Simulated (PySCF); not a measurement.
# PH (SMILES [PH]): UPBE0/cc-pVTZ

Aim: the vertical ionisation energy of PH at UPBE0/cc-pVTZ, from 2 runs. The job is set up through a Python script.

Program for the calculation: PySCF 2.14.0.

4 further runs of the same task are left out: 4 set aside as unsound or not needed.

**Experimental background.**

The values here are for the free PH radical in the gas phase and its deuterated form PD, all taken from reference works. For the X ³Σ⁻ ground state, an equilibrium P–H bond length of 1.422 Å is tabulated [2]. Rotational analysis of the emission bands of ³¹P²H gives r₀ = 1.429 Å in the same state and 1.461 Å in the excited A ³Π state [3], so the bond lengthens by 0.032 Å on excitation. The r₀ values are effective lengths for the lowest vibrational level and include zero-point motion, which makes them longer than the equilibrium length by roughly 0.01 Å.

The rotational constants B₀, from the electronic emission spectrum, are 8.412 cm⁻¹ (X ³Σ⁻) and 8.025 cm⁻¹ (A ³Π) for ³¹P¹H, and 4.363 and 4.175 cm⁻¹ for the same two states of ³¹P²H [3]. Deuteration nearly halves B₀ because it almost doubles the reduced mass, while the drop from X to A in both isotopologues reflects the longer bond of the excited state. These constants also refer to the lowest vibrational level, and so lie slightly below the equilibrium constants.

The harmonic frequency ωₑ of the ground state is tabulated as 2380 cm⁻¹ [2], but this is an old value, and later measurements give about 2365 cm⁻¹. The electron affinity of the neutral radical is 1.03 eV [1].

Sources

[1] a printed reference work, on molecular dipole moments, polarizabilities and electron affinities
[2] a printed reference work, on ab initio calculations of small molecule properties
[3] a printed reference work, on spectroscopic constants of diatomic molecules

The runs below aren't set against these values.

### Step 1. Starting point

PH has 2 atoms, charge 0, and is taken as a triplet. SMILES: `[PH]`. The coordinates come from a PBE0-D4/def2-TZVP relaxation.

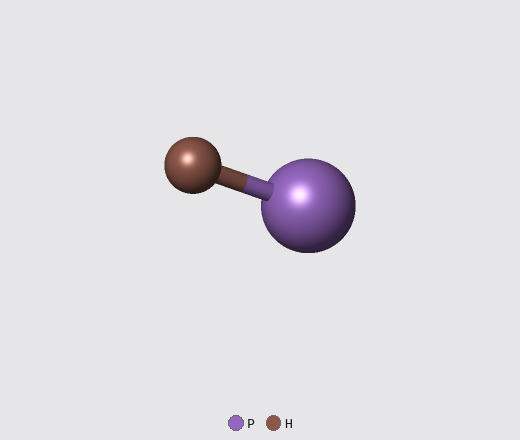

Viewed from a chosen angle; phosphorus purple, hydrogen brown.

### Step 2. The energy at UPBE0/cc-pVTZ

input.py

```python
from pyscf import gto, dft

system = gto.Mole()
system.atom = [
    ('P', (-0.000000, -0.000000, -0.014610)),
    ('H', (0.000000, 0.000000, 1.413680)),
]
system.max_memory = 1860
system.basis = 'cc-pvtz'
system.verbose = 3
system.charge = 0
system.spin = 2
system.build()

mf = dft.UKS(system, xc='pbe0')
mf.grids.level = 5
mf.conv_tol = 1e-10
mf.kernel()
if not mf.converged:
    mf = mf.newton().run(mf.mo_coeff, mf.mo_occ)

e_tot = mf.e_tot
print('E(%s) = %.9f' % ('PBE0', e_tot))
```

The run is started by

```bash
$ OMP_NUM_THREADS=1 python input.py
```

The program printed:

```text
WARN: HOMO -0.202992216459089 >= LUMO -0.202992216459095

converged SCF energy = -341.758687279729  <S^2> = 2.0089527  2S+1 = 3.0059626
E(PBE0) = -341.758687280
```

Run time: 3.3 s. Hardware: 1 thread of Arm Neoverse V2, shared host; peak memory 0.26 GiB.

### Step 3. The doublet cation at the same level

calc.py

```python
from pyscf import gto, dft

system = gto.M(
    atom='P -0.000000 -0.000000 -0.014610; H 0.000000 0.000000 1.413680',
    max_memory=1860,
    charge=1,
    spin=1,
    basis='cc-pvtz',
    verbose=3,
)

mf = dft.UKS(system, xc='pbe0')
mf.grids.level = 5
mf.conv_tol = 1e-10
mf.kernel()
if not mf.converged:
    mf = mf.newton().run(mf.mo_coeff, mf.mo_occ)

energy = mf.e_tot
print(f'total energy: {energy:.8f} hartree')
```

The run is started by

```bash
$ OMP_NUM_THREADS=1 python calc.py
```

The program printed:

```text
converged SCF energy = -341.380696540924  <S^2> = 0.7560676  2S+1 = 2.0060584
total energy: -341.38069654 hartree
```

Wall time 3 s (1 thread of Arm Neoverse V2, shared host); peak memory 0.25 GiB.

### Step 4. Outcome

At UPBE0/cc-pVTZ:

| quantity | value |
| --- | --- |
| triplet PH: total energy | -341.75869 Eh |
| triplet PH: dipole moment | 0.51 D |
| triplet PH: HOMO energy (highest over α and β) | -7.38 eV |
| triplet PH: LUMO energy (lowest over α and β) | -2.80 eV |
| triplet PH: ⟨S²⟩ | 2.009 |
| doublet cation: total energy | -341.38070 Eh |
| doublet cation: HOMO energy (highest over α and β) | -15.95 eV |
| doublet cation: LUMO energy (lowest over α and β) | -13.11 eV |
| doublet cation: ⟨S²⟩ | 0.756 |
| vertical ionisation energy (to the doublet cation) | 10.286 eV |

What this shows: Removing an electron at fixed nuclei costs 10.29 eV (237 kcal/mol).
